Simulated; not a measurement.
# Pr (dhcp): electronic structure

What is the electronic structure of Pr (dhcp) at the cell found before? The run doesn't test whether this is the element's stable form.

Computed with an electronic-structure code (DFT r²SCAN, scalar-relativistic, plane waves, PAW, unless a step's input says otherwise).

1 further run of the same task is left out (it didn't finish).

**Experimental background.**

Praseodymium metal in space group $P6_3/mmc$ stacks close-packed layers in the sequence ABAC and is held together by about three conduction electrons per atom, while the $4f$ electrons stay localised and add little to the bonding. The four-layer repeat gives a long cell, with compiled lattice constants $a = 3.67$ Å and $c = 11.83$ Å [1]. With four atoms in it, this cell implies a density near $6.8$ g/cm³, in line with the compiled values of $6.782$ g/cm³ [6] and $6.78$ g/cm³ [7] for the hexagonal metal and $6.772$ g/cm³ for praseodymium metal [5].

The bonding is soft for a metal: the compiled room-temperature bulk modulus is $28.8$ GPa and the shear modulus $14.8$ GPa [1]. The conduction electrons carry current poorly, and the elemental metal has a compiled resistivity of $68 \times 10^{-6}$ Ω cm at $25$ °C [3].

The standard entropy at $298$ K is compiled as $73.2$ J/(mol K) [2]. Up to roughly $18$ J/(mol K) of this comes from the ninefold ground multiplet of the $4f^2$ shell, which a calculation of lattice vibrations alone would miss.

On heating, the close-packed stacking gives way to the body-centred cubic beta phase. The enthalpy of this alpha-to-beta change is compiled as $3.17$ kJ/mol [2], beside $3.12$ kJ/mol for the solid-solid transition in another reference work [4]. Either value refers to the high transition temperature, so it is not the energy difference between the two structures at zero kelvin.

All these figures suit a broad comparison with calculation better than a fine test.

Sources

[1] a printed reference work, on magnetic and structural properties of rare earth metals
[2] a printed reference work, on thermodynamic properties of rare-earth metals
[3] a printed reference work, on electrical resistivities of metals, alloys and insulators
[4] a printed reference work, on enthalpies of polymorphic transitions in elements and compounds
[5] a printed reference work, on nodularising agents and rare earths for cast iron
[6] a printed reference work, on physical and magnetic constants of rare-earth metals
[7] a printed reference work, on magnetic properties of rare earth metals

Compared below:

From a printed reference work, monograph, for a bulk crystal of Pr: lattice constant a 3.67 Å; lattice constant c 11.83 Å.

The results are compared with them further down.

## (1) The system as given

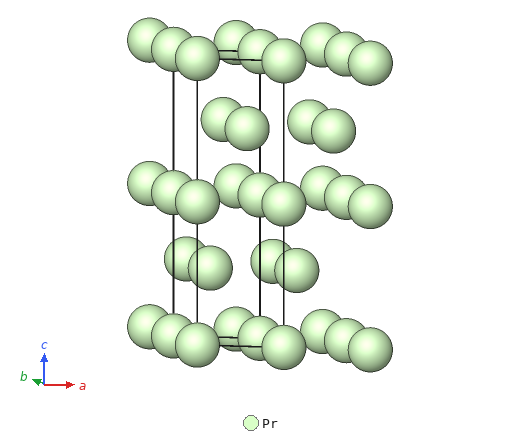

Start, viewed slightly off an axis; praseodymium light green. 2×2×1 cells are drawn. Atoms on the faces are drawn again on the opposite ones.

As a file:

```cif
data_structure
_symmetry_space_group_name_H-M 'P6_3/mmc'
_symmetry_Int_Tables_number 194
_cell_length_a 3.7922
_cell_length_b 3.7922
_cell_length_c 12.2373
_cell_angle_alpha 90.000
_cell_angle_beta 90.000
_cell_angle_gamma 120.000
_cell_volume 152.40
loop_
_atom_site_label
_atom_site_type_symbol
_atom_site_symmetry_multiplicity
_atom_site_Wyckoff_symbol
_atom_site_fract_x
_atom_site_fract_y
_atom_site_fract_z
_atom_site_occupancy
Pr1 Pr 2 a 0.00000 0.00000 0.00000 1
Pr2 Pr 2 c 0.33333 0.66667 0.25000 1
```

Starting moments: Pr 3.19, 2.93 μB.

## (2) Bands and density of states at the final cell

Input file input.yaml:

```yaml
crystal:
  lattice:
    - [3.7921626855, 0.0, 0.0]
    - [-1.8960813427, 3.2841092209, 0.0]
    - [0.0, 0.0, 12.2372530151]
  atoms:
    - { symbol: Pr, position: [0.0, 0.0, 0.0], spin: 3.19 }
    - { symbol: Pr, position: [0.0, 0.0, 0.5], spin: 3.19 }
    - { symbol: Pr, position: [0.3333333333, 0.6666666667, 0.25], spin: 2.93 }
    - { symbol: Pr, position: [0.6666666667, 0.3333333333, 0.75], spin: 2.93 }
basis:
  ecutwfc: 500
  ecutrho_ratio: 4
kpoints:
  mp_grid: { grid: [14, 14, 4] }
  band_path:
    path:
      - [[0.0, 0.0, 0.0], [0.5, 0.0, 0.0], [0.33333333, 0.33333333, 0.0], [0.0, 0.0, 0.0], [0.0, 0.0, 0.5], [0.5, 0.0, 0.5], [0.33333333, 0.33333333, 0.5], [0.0, 0.0, 0.5]]
      - [[0.5, 0.0, 0.5], [0.5, 0.0, 0.0]]
      - [[0.33333333, 0.33333333, 0.5], [0.33333333, 0.33333333, 0.0]]
    npoints: 14
hamiltonian:
  xc: r2scan
scf:
  occupations: { method: gaussian, width: 0.05 }
  n_extra_bands: 52
output:
  forces: true
  stress: true
  eigenvalues: true
  populations: true
  hubbard: { sites: [{ species: Pr, l: f }] }
  dos: { projected: true, de: 0.02, nscf_kmesh: { grid: [21, 21, 6] } }
  bader: true
magnetization:
  spin_polarized: true
checkpoint:
  read: start.run
  write: ck
  compress: false
  write_wavefunctions: false
  write_every: 100000
```

start.run is the folder with the converged state of an earlier run on this cell.

The program printed:

```text
Warning: checkpoint.read: spin seed differs: saved ea7a097c2283…, current d8acd78a497e…; the loaded state replaces the seed-built initial guess (but the starting_ns of a DFT+U solve that opens without the state's occupation matrices), so the run may converge into the producing seed's basin, or, where the symmetry group that follows from this deck's starting moments and starting_ns does not hold the saved magnetisation, lose that magnetisation at its first build. Where atoms have moved since the state was saved, this difference can also decide whether moments are moved with them. A self-consistent run of this deck without the state starts from its starting moments and, under a DFT+U term, its starting_ns
Warning: RAYON_NUM_THREADS=4 ignored (pool sized by the plan → 4); use --threads N
Pr: projections on atomic orbitals take those of the free atom [Kr 4d10] 4f3 5s2 5p6 5d0 6s2, of charge +0.00 (hamiltonian.pseudopotentials.projection_atoms); the dataset's partial waves leave at most 1.4e-3 of an orbital's norm unspanned inside its sphere
scf.n_extra_bands = 52 over 26 filled bands (N_el = 52.0): the run solves 78 bands
Engine: dft, x86_64-unknown-linux-gnu
Pseudopotentials: kind: paw
Pseudopotential: Pr, paw, valence charge 13, recommended cutoff 500 eV (meta_gga), Pr.paw
Functional definition: r2SCAN
  parameter k0 = 0.174
  parameter k1 = 0.065
  parameter a1 = 4.9479
  exchange = r2scan_x(k0 = k0, k1 = k1, a1 = a1)
  correlation = r2scan_c
Crystal: 4 atoms, lattice volume = 152.401 Å³
Basis set: ecut = 500 eV, 3849 PW (Γ), exchange–correlation on 120×120×360 points (64 copies of the dense FFT grid, shifted against one another)
Bands: 78, of which v1, the nominal top of the filled ones, is band 26 counted from 1 (25 counted from 0)
Symmetry: 24 space group operations
Space group: P63/mmc (ITA 194), of the structure as read, at distance tolerance 5.3e-5 Å
Magnetic group: BNS 194.263 (UNI 1493), of the structure as read, at distance tolerance 5.3e-5 Å
k-points: 72 of 784
Non-local potential: Pr, projectors of the file, l = 0: 3, l = 1: 2, l = 2: 2, l = 3: 3
PAW form: soft (Blöchl's): semilocal exchange-correlation on the pseudo side does not see the compensation charge
PAW frozen core: Pr, regenerated for the run's functional (the file was generated under x = pbe(κ = 0.804, μ = 0.2195149727645171), c = pbe(β = 0.06672455060314922))
PAW one-centre angular grid: Pr, 2702 points (default); XC on 160 Gauss nodes
Initial density: read from a saved state, or passed on in memory by an earlier SCF of this step, an earlier step, the calling program or the single point that the run made first
Stability of the state it starts from, as read at its close in the collinear treatment: not read, because the mixer in use, unlike msr1, does not test its closes by its own steps (another_mixer); its run was given moments
Starting moments: Σ|m| = 12.24 μB on 4 of 4 sites; this step starts from the density that it was given
Initial wavefunctions: pseudopotential atomic-orbital guess
Functional: x = r2scan, c = r2scan; τ floored in thin density (d = 2e-4 eV/Å³)
iter 1 solved again at ethr=4.10e-8 eV; its pass at ethr=3.10e-3 eV (dr2=2.13e-5 eV) is discarded
SCF iter   1: F=—  HF=-27794.565808 eV  |F-HF|=—  |Δ(HF+E_count)|=         —  Δρ=4.80e-7 (↑4.80e-7 ↓1.70e-7)  dr2=7.91e-10  dr2_τ=8.07e-12  dr2_m=7.75e-11  M=12.508 μB ∫|m|=12.681 μB  β_m=1.20  ethr=4.10e-8  ⟨swp⟩=3.6  Hψ=75769  notcnv=0
eigensolver tolerance schedule: the retry pair's looser diagonalisation over-reported the residual by 26967.61 of it (diagonalisation noise at 0.56 of the residual, at the tolerance the schedule requests for it); recorded, not acted on — ethr = c·dr2/N_el stays at c = 1.0e-1
preconditioner: auto → Kerker (q_TF=auto, 2.281 Å⁻¹)  [metal: Δε(μ)=0.008 eV  Ē_g=14.794 eV  σ=0.050 eV  W_gap=0.10  n_scr=38 (ndim 8)  ℏωp=20.0 eV  f_vac=0.000  D(μ)=10.43/eV (n_scr^D=108)]
spin=Collinear: Kerker preconditioning applied to the charge; magnetization (m = ρ↑ − ρ↓) channel mixes plain (no charge-response kernel on spin).
SCF iter   2: F=-27794.565809 eV  HF=-27794.565809 eV  |F-HF|=3.04e-9  |Δ(HF+E_count)|=   8.74e-7  Δρ=1.47e-6 (↑1.47e-6 ↓2.05e-7)  dr2=3.26e-9  dr2_τ=1.49e-11  dr2_m=9.28e-10  M=12.508 μB ∫|m|=12.681 μB  ethr=1.52e-12  ⟨swp⟩=7.1  Hψ=33529  notcnv=0
SCF 1 converged in 2 iterations: F = -27794.565809 eV  dr2 = 3.26e-9
Symmetry: 4 space group operations
k-points: 171 of 784 (time reversal used)
Initial wavefunctions: those read from a saved state, or passed on in memory by an earlier step or the calling program
iter 1 solved again at ethr=6.26e-12 eV; its pass at ethr=1.92e-6 eV (dr2=3.26e-9 eV) is discarded
SCF iter   1: F=—  HF=-27794.565809 eV  |F-HF|=—  |Δ(HF+E_count)|=         —  Δρ=1.47e-6 (↑1.47e-6 ↓2.05e-7)  dr2=3.26e-9  dr2_τ=1.49e-11  dr2_m=9.28e-10  M=12.508 μB ∫|m|=12.681 μB  ethr=6.26e-12  ⟨swp⟩=1.0  Hψ=104625  notcnv=0
spin=Collinear: Kerker preconditioning applied to the charge; magnetization (m = ρ↑ − ρ↓) channel mixes plain (no charge-response kernel on spin).
SCF iter   2: F=—  HF=-27794.565809 eV  |F-HF|=—  |Δ(HF+E_count)|=   8.48e-8  Δρ=3.60e-5 (↑3.60e-5 ↓8.84e-7)  dr2=3.22e-6  dr2_τ=3.56e-9  dr2_m=4.44e-7  M=12.508 μB ∫|m|=12.681 μB  β_m=1.20  ethr=6.26e-12  ⟨swp⟩=4.1  Hψ=50288  notcnv=0
SCF iter   3: F=—  HF=-27794.565810 eV  |F-HF|=—  |Δ(HF+E_count)|=   6.14e-7  Δρ=1.41e-4 (↑1.41e-4 ↓1.53e-5)  dr2=3.63e-5  dr2_τ=5.13e-8  dr2_m=8.47e-6  M=12.507 μB ∫|m|=12.680 μB  β_m=1.20  ethr=6.26e-12  ⟨swp⟩=3.1  Hψ=45674  notcnv=0  κ⁻¹=1.0e0(r=1)
SCF iter   4: F=-27794.565809 eV  HF=-27794.565809 eV  |F-HF|=4.09e-9  |Δ(HF+E_count)|=   7.01e-7  Δρ=3.42e-6 (↑3.42e-6 ↓1.68e-6)  dr2=6.95e-9  dr2_τ=1.49e-10  dr2_m=8.29e-9  M=12.508 μB ∫|m|=12.681 μB  ethr=6.26e-12  ⟨swp⟩=1.0  Hψ=56689  notcnv=0
SCF 2 converged in 4 iterations: F = -27794.565809 eV  dr2 = 6.95e-9
Symmetry: 8 space group operations
k-points: 171 of 784
iter 1 solved again at ethr=2.83e-11 eV; its pass at ethr=1.92e-6 eV (dr2=1.47e-8 eV) is discarded
SCF iter   1: F=—  HF=-27794.565809 eV  |F-HF|=—  |Δ(HF+E_count)|=         —  Δρ=1.47e-6 (↑1.47e-6 ↓2.05e-7)  dr2=3.26e-9  dr2_τ=1.50e-11  dr2_m=9.28e-10  M=12.508 μB ∫|m|=12.681 μB  ethr=2.83e-11  ⟨swp⟩=1.0  Hψ=249660  notcnv=0
spin=Collinear: Kerker preconditioning applied to the charge; magnetization (m = ρ↑ − ρ↓) channel mixes plain (no charge-response kernel on spin).
SCF iter   2: F=—  HF=-27794.565809 eV  |F-HF|=—  |Δ(HF+E_count)|=   8.48e-8  Δρ=3.60e-5 (↑3.60e-5 ↓8.84e-7)  dr2=3.22e-6  dr2_τ=3.56e-9  dr2_m=4.43e-7  M=12.508 μB ∫|m|=12.681 μB  β_m=1.20  ethr=6.26e-12  ⟨swp⟩=4.1  Hψ=50306  notcnv=0
SCF iter   3: F=—  HF=-27794.565810 eV  |F-HF|=—  |Δ(HF+E_count)|=   6.14e-7  Δρ=1.41e-4 (↑1.41e-4 ↓1.53e-5)  dr2=3.63e-5  dr2_τ=5.13e-8  dr2_m=8.46e-6  M=12.507 μB ∫|m|=12.680 μB  β_m=1.20  ethr=6.26e-12  ⟨swp⟩=3.1  Hψ=45601  notcnv=0  defer=1  κ⁻¹=1.0e0(r=1)
SCF iter   4: F=-27794.565809 eV  HF=-27794.565809 eV  |F-HF|=4.10e-9  |Δ(HF+E_count)|=   7.00e-7  Δρ=3.42e-6 (↑3.42e-6 ↓1.69e-6)  dr2=6.96e-9  dr2_τ=1.49e-10  dr2_m=8.31e-9  M=12.508 μB ∫|m|=12.681 μB  ethr=6.26e-12  ⟨swp⟩=1.0  Hψ=56709  notcnv=0
SCF 3 converged in 4 iterations: F = -27794.565809 eV  dr2 = 6.96e-9
this state was not tested for a lower state beside it, because the mixer in use, unlike msr1, does not test its closes by its own steps (another_mixer; see scf.mixing.algorithm and scf.lower_state_search)
NSCF: frozen V_eff on 129 k-points
NSCF: frozen V_eff on 192 k-points
SCF converged after 2 iterations
Magnetization: 12.5076 μB (32.2538 up, 19.7462 down)
Absolute magnetization: 12.6807 μB (∫|ρ↑−ρ↓|, with the PAW one-centre terms)
Spin contamination: 0.1871 ħ² per cell (⟨S²⟩ above its minimum at these occupations)
Per-site moments (μB) at R_I (Å): [(2.9008200252164933, 1.5518388630110502), (2.9008200252164906, 1.55183886301105), (2.664670298967855, 1.5518388630110502), (2.664670298967856, 1.55183886301105)]
Free energy (F): -27794.565809 eV
Harris-Foulkes:  -27794.565809 eV  (|F-HF|=3.04e-9)
Internal energy: -27794.552776 eV  (E = F + TS)
E sigma→0 (E₀):  -27794.559293 eV
Entropy (-TS):   -0.013033 eV (-3.258 meV/atom)
Fermi energy:    10.824596 eV
--- Per-component energies (eV) ---
  E_band       = -183.160161
  E_kinetic    = 1340.577598
  E_local      = -2639.723515  (includes V_loc(G=0)·N_el)
  E_nonlocal   = 294.586342
  E_hartree    = 917.497215
  E_xc         = -853.116359
  E_vxc        = -1074.280189  (∫ρ·V_xc dr)
  E_paw        = -22677.326885  (= ΣΔE_a)
  E_vpaw       = 4.762964  (= ΣTr[D̂ρ^β])
  E_aug_tail   = -0.000000  (compensation charges beyond the density's cutoff)
  E_vtau       = 55.920002  (kinetic-family band-sum trace: ∫τ·v_τ [+ j·A + Jᵃ·Aᵃ] dr)
  E_ewald      = -4177.472423
  E_core_change = 0.425250  (= ΣΔE_core)
  E_smearing   = -0.013033  (= −TS)
  E_closure    = -0.000000  (closes the sum)
  Σ components = -27794.565809   (vs F -27794.565809, Δ=0.00e0)
--- Forces (eV/Å), atoms counted from 1 ---
  atom   1  Pr     0.00000000    -0.00000000     0.00000000
  atom   2  Pr     0.00000000    -0.00000000     0.00000000
  atom   3  Pr     0.00000000    -0.00000000     0.00000000
  atom   4  Pr    -0.00000000     0.00000000     0.00000000
  max |Σ_I F_I| component: 2.31e-18 eV/Å
--- Stress (GPa, compression-positive) ---
       -0.047653      -0.000000       0.000000
       -0.000000      -0.047653       0.000000
        0.000000       0.000000       0.020180
  P = ⅓ Tr σ = -0.0250 GPa (-0.250 kbar)
--- Band table (eV; the first three rows and the last of 144) ---
  k-point 0 ↑: bands = ["-26.5051", "-26.4935", "-26.1448", "-26.1320", "-8.5904", "-8.2576", "-7.8269", "-7.7039", "-7.7039", "-7.6822", "-7.6822", "-7.4947", "-7.4947", "-7.4717", "-7.4717", "-7.4383", "6.6116", "7.9253", "8.1043", "8.4538", "9.6188", "9.6757", "10.1541", "10.1541", "10.2114", "10.4914", "10.6423", "10.6423", "10.6441", "10.6441", "10.9959", "10.9959", "11.0801", "11.0801", "11.3416", "11.6137", "11.9016", "11.9016", "12.0626", "12.0626", "12.1077", "12.1077", "12.1789", "12.1789", "12.1873", "12.3084", "12.3497", "12.5327", "12.5327", "12.5542", "12.5679", "12.5679", "12.6789", "12.6789", "12.8794", "12.9011", "12.9011", "12.9229", "12.9229", "12.9965", "14.1672", "14.1672", "14.8543", "14.8543", "15.4573", "15.4573", "16.2441", "16.2441", "19.1268", "19.4299", "19.5434", "20.9833", "21.0771", "21.6319", "21.8912", "23.2234", "23.2234", "23.3351"]
[... 3 lines left out ...]
--- Löwdin populations: 4 sites ---
  site symbol       q [e]    m [muB]
     0     Pr     12.9773     3.3116
     1     Pr     12.9773     3.3116
     2     Pr     12.9685     2.9187
     3     Pr     12.9685     2.9187
  spilling = 0.002087 (of n_electrons = 52.000000)
--- Bader charges: 4 sites ---
  site symbol  charge [e]  shift [e]    m [muB]
     0     Pr     -0.0008     0.0000     3.2711
     1     Pr     -0.0008     0.0000     3.2711
     2     Pr      0.0008     0.0000     2.9827
     3     Pr      0.0008     0.0000     2.9827
  estimated error of the sums over rays = 2.2e-4 e
--- Occupation matrices: 4 shells (Löwdin-built; ε = 2.00e-2, provisional) ---
  Pr0 f_4F: site group D3d (-3m)
  Pr0 f_4F up     Tr n = 2.4810  λ = 0.005 0.006 0.006 0.021 0.621 0.912 0.912  [4× x(x2-3y2) 0.25 (T2u 0.65) Eu(0.50) | y(3x2-y2) 0.84 (A2u 0.82) A2u(1.00) | 2× xz2 0.30 (T1u 0.79) Eu(1.00)]
  Pr0 f_4F dn     Tr n = 0.0258  λ = 0.001 0.002 0.002 0.002 0.006 0.006 0.006  [7× z3 0.14 (T1u 0.43) Eu(0.57)]
  Pr1 f_4F: site group D3d (-3m)
  Pr1 f_4F up     Tr n = 2.4810  λ = 0.005 0.006 0.006 0.021 0.621 0.912 0.912  [4× x(x2-3y2) 0.25 (T2u 0.65) Eu(0.50) | y(3x2-y2) 0.84 (A2u 0.82) A2u(1.00) | 2× xz2 0.30 (T1u 0.79) Eu(1.00)]
  Pr1 f_4F dn     Tr n = 0.0258  λ = 0.001 0.002 0.002 0.002 0.006 0.006 0.006  [7× z3 0.14 (T1u 0.43) Eu(0.57)]
  Pr2 f_4F: site group D3h (-6m2)
  Pr2 f_4F up     Tr n = 2.3101  λ = 0.010 0.010 0.022 0.153 0.153 0.973 0.988  [3× xz2 0.33 E'(0.67) | 2× z(x2-y2) 0.50 E''(1.00) | 2× z3 0.50 A2'(0.50)]
  Pr2 f_4F dn     Tr n = 0.0299  λ = 0.002 0.003 0.003 0.003 0.005 0.007 0.007  [7× z3 0.14 E''(0.29)]
  Pr3 f_4F: site group D3h (-6m2)
  Pr3 f_4F up     Tr n = 2.3101  λ = 0.010 0.010 0.022 0.153 0.153 0.973 0.988  [3× xz2 0.33 E'(0.67) | 2× z(x2-y2) 0.50 E''(1.00) | 2× z3 0.50 A2'(0.50)]
  Pr3 f_4F dn     Tr n = 0.0299  λ = 0.002 0.003 0.003 0.003 0.005 0.007 0.007  [7× z3 0.14 E''(0.29)]
  Tr n, λ and their labels are of the run-group-symmetrised matrices; stabiliser: 24 of 48 elements of G0×{1,Θ} (closed), max defect 2.6e-15 at τ = 4.2e-3
```

Caution: an open 4f shell can settle in several states, and this one may not be the lowest; forces, stress and fits on open 4f magnets are not reliable in this version.

It took 3.7 min on 4 threads of an x86-64 CPU, shared host; peak memory 4.4 GiB.

Read off: volume 38.100 Å³/atom, pressure -0.03 GPa, a metal on this mesh, moments in the atoms' spheres Pr 2.90, 2.66 μB.

Levels next to the Fermi level at the named points, in eV from the Fermi level:

| point | filled | empty |
| --- | --- | --- |
| Γ ↑ | -0.18 -0.18 -0.18 | 0.17 0.17 0.26 |
| M ↑ | -0.11 -0.11 -0.09 | 0.12 0.19 0.34 |
| K ↑ | -0.17 -0.07 -0.01 | 0.05 0.05 0.12 |
| A ↑ | -0.18 -0.18 -0.18 | 0.21 0.21 0.21 |
| L ↑ | -0.12 -0.06 -0.06 | 0.04 0.04 0.35 |
| H ↑ | -0.07 -0.04 -0.04 | 0.02 0.02 0.17 |
| Γ ↓ | -1.68 -1.45 -0.66 | 1.53 1.56 1.89 |
| M ↓ | -1.27 -0.44 -0.38 | 0.11 0.59 0.60 |
| K ↓ | -0.55 0.00 0.00 | 0.23 0.83 0.83 |
| A ↓ | -2.58 -0.80 -0.80 | 1.61 1.61 1.98 |
| L ↓ | -1.25 -0.65 -0.65 | 0.15 0.15 1.49 |
| H ↓ | -0.60 -0.60 | 0.05 0.05 0.54 |

Where fewer filled levels are listed, no further ones lie within 9 eV under the Fermi level in the band file.

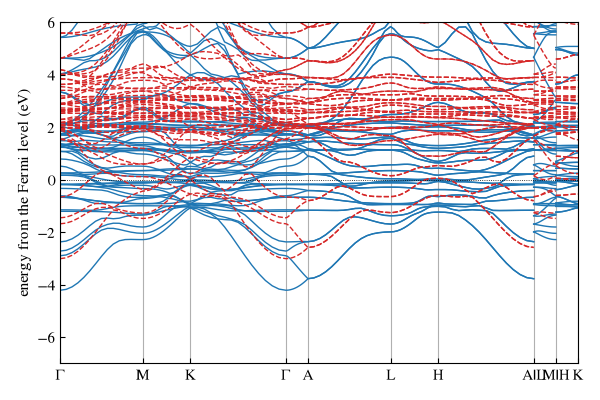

Bands along the path; spin up solid blue, spin down dashed red. Levels are joined in order of energy over 14 intervals a leg, so crossings can look like kinks. Deeper bands lie below the window.

The density of states, summed over windows 1 eV wide (Fermi level at zero):

| from | to | up | down | Pr 4f | Pr 5d | Pr 6s |
| --- | --- | --- | --- | --- | --- | --- |
| -7 | -6 | 0.00 | 0.00 | 0.00 | 0.00 | 0.00 |
| -6 | -5 | 0.00 | 0.00 | 0.00 | 0.00 | 0.00 |
| -5 | -4 | 0.01 | 0.00 | 0.00 | 0.00 | 0.01 |
| -4 | -3 | 0.21 | 0.00 | 0.00 | 0.01 | 0.18 |
| -3 | -2 | 0.80 | 0.16 | 0.01 | 0.35 | 0.54 |
| -2 | -1 | 4.26 | 1.03 | 1.32 | 3.03 | 0.77 |
| -1 | 0 | 10.36 | 2.51 | 7.83 | 4.29 | 0.52 |
| 0 | 1 | 7.51 | 2.38 | 5.22 | 4.24 | 0.24 |
| 1 | 2 | 12.15 | 5.97 | 11.58 | 5.83 | 0.42 |
| 2 | 3 | 7.09 | 16.36 | 17.81 | 5.04 | 0.31 |
| 3 | 4 | 1.98 | 13.26 | 10.90 | 3.96 | 0.21 |
| 4 | 5 | 2.26 | 2.85 | 0.98 | 3.79 | 0.18 |
| 5 | 6 | 3.06 | 2.20 | 0.14 | 4.60 | 0.32 |

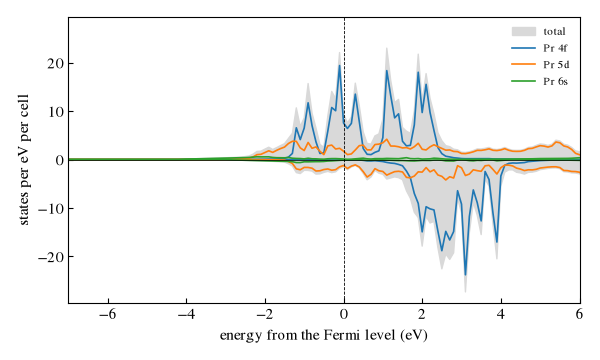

Total and projected density of states, spin up above the axis and spin down below, in bins of 0.1 eV; the range shown is -7 to 6 eV.

The shells' filling, with natural orbitals sorted by occupation:

| shell | channel | electrons | over 0.8 | 0.2 to 0.8 | under 0.2 |
| --- | --- | --- | --- | --- | --- |
| Pr 4f (atom 1) | up | 2.48 | 2 | 1 | 4 |
| Pr 4f (atom 1) | down | 0.03 | 0 | 0 | 7 |
| Pr 4f (atom 3) | up | 2.31 | 2 | 0 | 5 |
| Pr 4f (atom 3) | down | 0.03 | 0 | 0 | 7 |

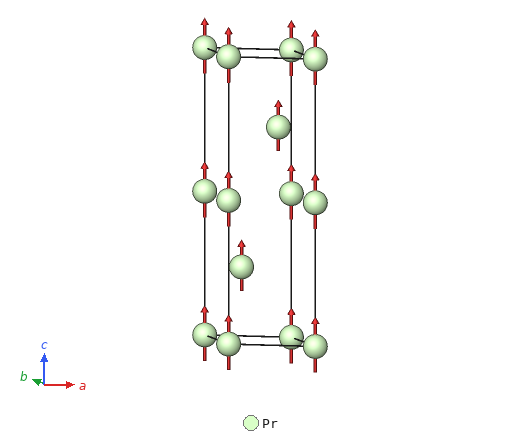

Spin moments on the atoms; the longest arrow is 2.90 μB, and the direction is arbitrary without spin–orbit coupling.

## (3) Summary of results

| quantity | value |
| --- | --- |
| pressure | -0.03 GPa |
| gap | none (metal) |
| states at the Fermi level | about 10 per eV per cell |
| spin moments in spheres | Pr 2.90, 2.66 μB |

In words: Only this one magnetic order is considered here. There is no gap at this level of theory; the largest share of the states at the Fermi level is Pr 4f (74 % of the projected weight, then Pr 5d with 24 %). A measured lattice constant a of Pr is 3.67 Å (a printed reference work, monograph); the calculated 3.792 Å misses it by +3.3 %. The calculation is for 0 K without zero-point motion. A measured lattice constant c of Pr is 11.83 Å (a printed reference work, monograph); the calculated 12.237 Å misses it by +3.4 %. No U acts on the 4f shell, so its levels can lie too near the Fermi level. Spin–orbit coupling is left out, though the cell holds Pr; it splits the 4f levels.
